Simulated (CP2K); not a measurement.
# Cl2 (chlorine): AM1

Aim: the vertical electron affinity of Cl2 (chlorine) at AM1, from 2 runs. 

The results are computed with CP2K 2026.2.

2 further runs of the same task are left out: 2 that didn't finish.

**Experimental background.**

Molecular chlorine, $\mathrm{Cl_2}$: measured properties

Chlorine is a diatomic gas under ordinary conditions. The values below are compiled ones from reference works and describe the gaseous molecule.

Spectroscopy gives an equilibrium bond length of $0.1989\ \mathrm{nm}$ [7]. Another compilation has $1.99\ \text{Å}$ [2], and an old value from band spectra is $1.98\ \text{Å}$ [8]. The harmonic constant of the stretching vibration is listed as $559.7\ \mathrm{cm^{-1}}$ [2]. An older spectroscopic value of $564.9\ \mathrm{cm^{-1}}$ [7] is doubtful, since it lies above the usual harmonic constant of about $560\ \mathrm{cm^{-1}}$, and the observed fundamental is lower still.

The spectroscopic dissociation energy $D_0$ is $2.481\ \mathrm{eV}$ [7]. The bond dissociation energy at $298\ \mathrm{K}$, from thermochemical data, is $58.2\ \mathrm{kcal/mol}$ [5], or about $2.5\ \mathrm{eV}$; the same figure is also tabulated simply as the bond energy [6]. The value at $298\ \mathrm{K}$ is expected to exceed $D_0$ by about $0.04\ \mathrm{eV}$, because it includes the thermal enthalpy of the atoms and the molecule. A static calculation without spin-orbit coupling should give a well deeper than $D_0$ by roughly $0.1\ \mathrm{eV}$, about one third of it from zero-point energy and the rest from the spin-orbit lowering of the two free atoms.

The first ionization energy is given as $11.48 \pm 0.01\ \mathrm{eV}$ [1] and as $11.50\ \mathrm{eV}$ [2]. For the electron affinity there are two older values, $2.44\ \mathrm{eV}$ [13] and $2.5\ \mathrm{eV}$ [12]. Both are close to the accepted adiabatic affinity of about $2.4\ \mathrm{eV}$; the vertical affinity is much smaller, as the bond lengthens considerably in the anion.

The mean polarizability volume is $4.50\ \text{Å}^3$ from molar refraction [11]. Other compiled values are $4.6 \times 10^{-30}\ \mathrm{m^3}$ [10] and an older $46.1 \times 10^{-25}\ \mathrm{cm^3}$ [9], which agree with each other at about $4.6\ \text{Å}^3$.

The molar heat capacity of the gas at constant pressure is $34.13\ \mathrm{J\,K^{-1}\,mol^{-1}}$ at $288.15\ \mathrm{K}$ and $1\ \mathrm{atm}$ [4]. At constant volume it is $6.01\ \mathrm{cal\,K^{-1}\,mol^{-1}}$ at room temperature [3], slightly below the usual value of roughly $6.1$ in the same unit.

Sources

[1] a printed reference work, on ionization potentials of molecular species
[2] a printed reference work, on atomic polarizabilities and spectroscopic constants of diatomic molecules
[3] a printed reference work, on kinetic theory and specific heats of gases
[4] a printed reference work, on heat capacities of gases and energy equipartition
[5] a printed reference work, on bond dissociation energies of gaseous molecules
[6] a printed reference work, on lone pairs, electronegativity and diatomic bond energies
[7] a printed reference work, on molecular spectroscopy data for small molecules
[8] a printed reference work, on interatomic potentials and constants of diatomic molecules
[9] a printed reference work, on high-pressure gas chromatography with supercritical mobile phases
[10] a printed reference work, on induced dipole interactions and molecular polarizabilities
[11] a printed reference work, on dipole moments and polarizabilities of small molecules
[12] a printed reference work, on ionization and excitation processes in gas plasmas
[13] a printed reference work, on molecular dipole moments, polarizabilities and electron affinities

This is context; the session makes no direct comparison.

## Step 1: The structure to begin with

Cl2 has 2 atoms, charge 0, and is taken as a singlet. As SMILES, `ClCl`. Geometry: relaxed at PBE0-D4/def2-TZVP.

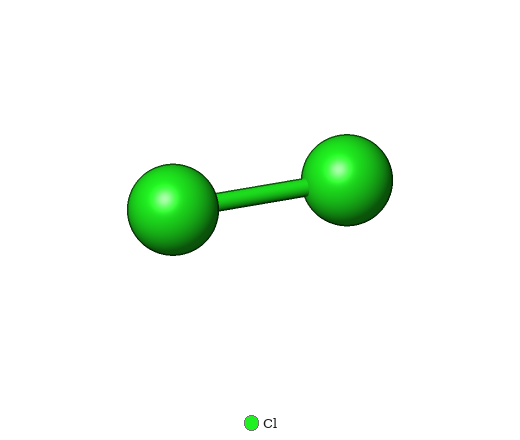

The structure, seen from a chosen angle (chlorine green).

## Step 2: The energy at AM1

Input file run.inp:

```
&GLOBAL
   PROJECT_NAME run
   RUN_TYPE ENERGY
   PRINT_LEVEL MEDIUM
&END GLOBAL

&FORCE_EVAL
   METHOD QS
   &DFT
      CHARGE 0
      MULTIPLICITY 1
      # Quickstep
      &QS
         METHOD AM1
         EPS_DEFAULT 1.0E-10
         &SE
            &COULOMB
               CUTOFF [angstrom] 50
               RC_RANGE [angstrom] 0
            &END COULOMB
            &EXCHANGE
               CUTOFF [angstrom] 50
               RC_RANGE [angstrom] 0
            &END EXCHANGE
         &END SE
      &END QS
      &POISSON
         PERIODIC NONE
         POISSON_SOLVER ANALYTIC
      &END POISSON
      &SCF
         SCF_GUESS ATOMIC
         EPS_SCF 1.0E-06
         MAX_SCF 30
         &OT ON
            MINIMIZER DIIS
            PRECONDITIONER FULL_ALL
         &END OT
         &OUTER_SCF
            EPS_SCF 1.0E-06
            MAX_SCF 10
         &END OUTER_SCF
      &END SCF
      &PRINT
         &MOMENTS
            PERIODIC F
            REFERENCE COM
            MAX_MOMENT 1
         &END MOMENTS
         &MO_CUBES
            NLUMO 5
            NHOMO -1
            WRITE_CUBE F
         &END MO_CUBES
         &HIRSHFELD OFF
         &END HIRSHFELD
      &END PRINT
   &END DFT
   # atoms, cell and kinds
   &SUBSYS
      # vacuum box
      &CELL
         ABC [angstrom] 9.7 8.6 8.9
         PERIODIC NONE
      &END CELL
      &COORD
         SCALED T
         Cl   0.58718454   0.46725581   0.54871910
         Cl   0.41281546   0.53274419   0.45128090
      &END COORD
   &END SUBSYS
&END FORCE_EVAL
```

Started as:

```
$ OMP_NUM_THREADS=1 cp2k.psmp run.inp > run.out
```

The log of the run:

```text
CP2K| version string:                                       CP2K version 2026.2
 CP2K| Input file name                                                   run.inp

 GLOBAL| Basis set file name                                           BASIS_SET
 GLOBAL| Potential file name                                           POTENTIAL
 GLOBAL| Coordinate file name                                      __STD_INPUT__
 GLOBAL| Method name                                                        CP2K
 GLOBAL| Project name                                                        run
 GLOBAL| Run type                                                         ENERGY
 GLOBAL| FFT library                                                       FFTW3
 GLOBAL| Diagonalization library                                       ScaLAPACK
 GLOBAL| Global print level                                               MEDIUM
 GLOBAL| Total number of message passing processes                             1
 GLOBAL| Number of threads for this process                                    1
 GLOBAL| CPU model name                                                  UNKNOWN

 CELL| Volume [angstrom^3]:                                           742.438000
 CELL| Vector a [angstrom]:       9.700     0.000     0.000   |a| =     9.700000
 CELL| Vector b [angstrom]:       0.000     8.600     0.000   |b| =     8.600000
 CELL| Vector c [angstrom]:       0.000     0.000     8.900   |c| =     8.900000
 CELL| Angle (b,c), alpha [degree]:                                    90.000000
 CELL| Angle (a,c), beta  [degree]:                                    90.000000
 CELL| Angle (a,b), gamma [degree]:                                    90.000000
 CELL| Numerically orthorhombic:                                             YES
 CELL| Periodicity                                                          NONE

 GENERATE|  Preliminary Number of Bonds generated:                             0
 GENERATE|  Achieved consistency in connectivity generation.

                                   2008 - 2015

 SEMIEMPIRICAL|                             Coulomb Integral cutoff/taper values
 SEMIEMPIRICAL| Cutoff [a.u.]                                             94.486
 SEMIEMPIRICAL| Taper  [a.u.]                                             94.486
 SEMIEMPIRICAL| Range  [a.u.]                                              0.000

 SEMIEMPIRICAL|                            Exchange Integral cutoff/taper values
 SEMIEMPIRICAL| Cutoff [a.u.]                                             94.486
 SEMIEMPIRICAL| Taper  [a.u.]                                             94.486
 SEMIEMPIRICAL| Range  [a.u.]                                              0.000

 ATOMIC KIND INFORMATION

  1. Atomic kind: Cl                                    Number of atoms:       2

     Orbital Basis Set                                           Chlorine_STO-6G

       Number of orbital shell sets:                                           2
       Number of orbital shells:                                               2
       Number of primitive Cartesian functions:                               12
       Number of Cartesian basis functions:                                    4
       Number of spherical basis functions:                                    4
       Norm type:                                                              2

     AE Potential information for                                       Chlorine
       Gaussian exponent of the core charge distribution:               2.040608
       Electronic configuration (s p d ...):                       2   5   0   0

 MOLECULE KIND INFORMATION

 All atoms are their own molecule, skipping detailed information

 TOTAL NUMBERS AND MAXIMUM NUMBERS

  Total number of            - Atomic kinds:                                   1
                             - Atoms:                                          2
                             - Shell sets:                                     4
                             - Shells:                                         4
                             - Primitive Cartesian functions:                 24
                             - Cartesian basis functions:                      8
                             - Spherical basis functions:                      8

  Maximum angular momentum of the orbital basis functions:                     1

 MODULE QUICKSTEP: ATOMIC COORDINATES IN ANGSTROM

   Atom Kind Element         X             Y             Z       Z(eff)     Mass
      1    1 Cl   17      5.695690      4.018400      4.883600   7.0000  35.4530
      2    1 Cl   17      4.004310      4.581600      4.016400   7.0000  35.4530

 SCF PARAMETERS         Density guess:                                    ATOMIC
                        --------------------------------------------------------
                        max_scf:                                              30
                        max_scf_history:                                       0
                        max_diis:                                              4
                        --------------------------------------------------------
                        eps_scf:                                        1.00E-06
                        eps_scf_history:                                0.00E+00
                        eps_diis:                                       0.00E+00
                        eps_eigval:                                     1.00E-05
                        --------------------------------------------------------
                        level_shift [a.u.]:                             0.000000
                        --------------------------------------------------------
                        Outer loop SCF in use
                        No variables optimised in outer loop
                        eps_scf                                         1.00E-06
                        max_scf                                               10
                        No outer loop optimization
                        step_size                                       5.00E-01

 PW_GRID| Information for grid number                                          1
 PW_GRID| Cutoff [a.u.]                                                      1.0
 PW_GRID| spherical cutoff:                                                   NO
 PW_GRID|   Bounds   1             -4       4                Points:           9
 PW_GRID|   Bounds   2             -4       3                Points:           8
 PW_GRID|   Bounds   3             -4       3                Points:           8
 PW_GRID| Volume element (a.u.^3)   8.698         Volume (a.u.^3)      5010.2200
 PW_GRID| Grid span                                                    FULLSPACE

 POISSON| Solver                                                        ANALYTIC
 POISSON| Periodicity                                                       NONE

 Extrapolation method: initial_guess

 Number of electrons:                                                         14
 Number of occupied orbitals:                                                  7
 Number of molecular orbitals:                                                 7

 Number of orbital functions:                                                  8
 Number of independent orbital functions:                                      8

 SCF WAVEFUNCTION OPTIMIZATION

  ----------------------------------- OT ---------------------------------------
  Minimizer      : DIIS                : direct inversion
                                         in the iterative subspace
                                         using   7 DIIS vectors
                                         safer DIIS on
  Preconditioner : FULL_ALL            : diagonalization, state selective
  Precond_solver : DEFAULT
  stepsize       :    0.15000000                  energy_gap     :    0.08000000
  eps_taylor     :   0.10000E-15                  max_taylor     :             4
  ----------------------------------- OT ---------------------------------------

  Step     Update method      Time    Convergence         Total energy    Change
  ------------------------------------------------------------------------------
     1 OT DIIS     0.15E+00    0.0     0.35407947       -26.7211359482 -2.67E+01
     2 OT DIIS     0.15E+00    0.0     0.07404529       -27.4422356383 -7.21E-01
     3 OT DIIS     0.15E+00    0.0     0.01729753       -27.4660844898 -2.38E-02
     4 OT DIIS     0.15E+00    0.0     0.01250156       -27.4674200873 -1.34E-03
     5 OT DIIS     0.15E+00    0.0     0.01075504       -27.4679054878 -4.85E-04
     6 OT DIIS     0.15E+00    0.0     0.00383644       -27.4681977091 -2.92E-04
     7 OT DIIS     0.15E+00    0.0     0.00228118       -27.4682337225 -3.60E-05
     8 OT DIIS     0.15E+00    0.0     0.00217971       -27.4682362272 -2.50E-06
     9 OT DIIS     0.15E+00    0.0     0.00001828       -27.4682496943 -1.35E-05
    10 OT DIIS     0.15E+00    0.0     0.00000486       -27.4682496971 -2.75E-09
    11 OT DIIS     0.15E+00    0.0     0.00000190       -27.4682496972 -1.79E-10
    12 OT DIIS     0.15E+00    0.0     0.00000003       -27.4682496972 -8.80E-12

  *** SCF run converged in    12 steps ***

  Core-core repulsion energy [eV]:                            324.41771022167006
  Core Hamiltonian energy [eV]:                             -1221.52226742034827
  Two-electron integral energy [eV]:                          299.31094163843647
  Electronic energy [eV]:                                   -1071.86679660112986

  Total energy [eV]:                                         -747.44908637945991

  Atomic reference energy [eV]:                               746.91111256459658
  Heat of formation [kcal/mol]:                               -12.40597187288745

  outer SCF iter =    1 RMS gradient =   0.31E-07 energy =        -27.4682496972
  outer SCF loop converged in   1 iterations or   12 steps

 POPULATION ANALYSIS

  # Atom   Element   Kind        Atomic population                    Net charge
       1      Cl        1                 7.000000                     -0.000000
       2      Cl        1                 7.000000                      0.000000
 # Total charge                          14.000000                     -0.000000

 SE_DIPOLE| Dipole type                                             non-periodic
 SE_DIPOLE| Moment [a.u.]           0.00000001      -0.00000001       0.00000001
 SE_DIPOLE| Moment [Debye]          0.00000003      -0.00000001       0.00000001
 SE_DIPOLE| Derivative [a.u.]       0.00000000       0.00000000       0.00000000

 *** WARNING in qs_scf_post_se.F:140 :: Printing of MO cube files not ***
 *** implemented for Semi-Empirical method.                           ***

 ENERGY| Total FORCE_EVAL ( QS ) energy [hartree]            -27.468249697244630

 MEMORY| Estimated peak process memory [MiB]                                 138

 -------------------------------------------------------------------------------
 ----                             MULTIGRID INFO                            ----
 -------------------------------------------------------------------------------
 total grid count     :           156              cutoff [a.u.]            1.00

 -------------------------------------------------------------------------------
 -                                                                             -
 -                                T I M I N G                                  -
 -                                                                             -
 -------------------------------------------------------------------------------
 SUBROUTINE                       CALLS  ASD         SELF TIME        TOTAL TIME
                                MAXIMUM       AVERAGE  MAXIMUM  AVERAGE  MAXIMUM
 CP2K                                 1  1.0    0.002    0.002    0.071    0.071
 qs_energies                          1  2.0    0.000    0.000    0.067    0.067
 scf_env_do_scf                       1  3.0    0.000    0.000    0.065    0.065
 scf_env_do_scf_inner_loop           12  4.0    0.000    0.000    0.062    0.062
 qs_scf_new_mos                      12  5.0    0.000    0.000    0.057    0.057
 qs_scf_loop_do_ot                   12  6.0    0.000    0.000    0.057    0.057
 ot_scf_mini                         12  7.0    0.000    0.000    0.054    0.054
 dbcsr_multiply_generic             269 10.2    0.003    0.003    0.052    0.052
 ot_mini                             12  8.0    0.000    0.000    0.038    0.038
 qs_ot_get_derivative                12  9.0    0.000    0.000    0.031    0.031
 qs_ot_get_derivative_diag           11 10.0    0.000    0.000    0.022    0.022
 make_m2s                           538 11.2    0.002    0.002    0.022    0.022
 multiply_cannon                    269 11.2    0.009    0.009    0.014    0.014
 make_images                        538 12.2    0.004    0.004    0.012    0.012
 qs_ot_get_p                         13  7.8    0.000    0.000    0.011    0.011
 -------------------------------------------------------------------------------

 -------------------------------------------------------------------------------
```

It took 0.26 s on 1 thread of Arm Neoverse V2, shared host.

(Continued in part 2 of 2.)
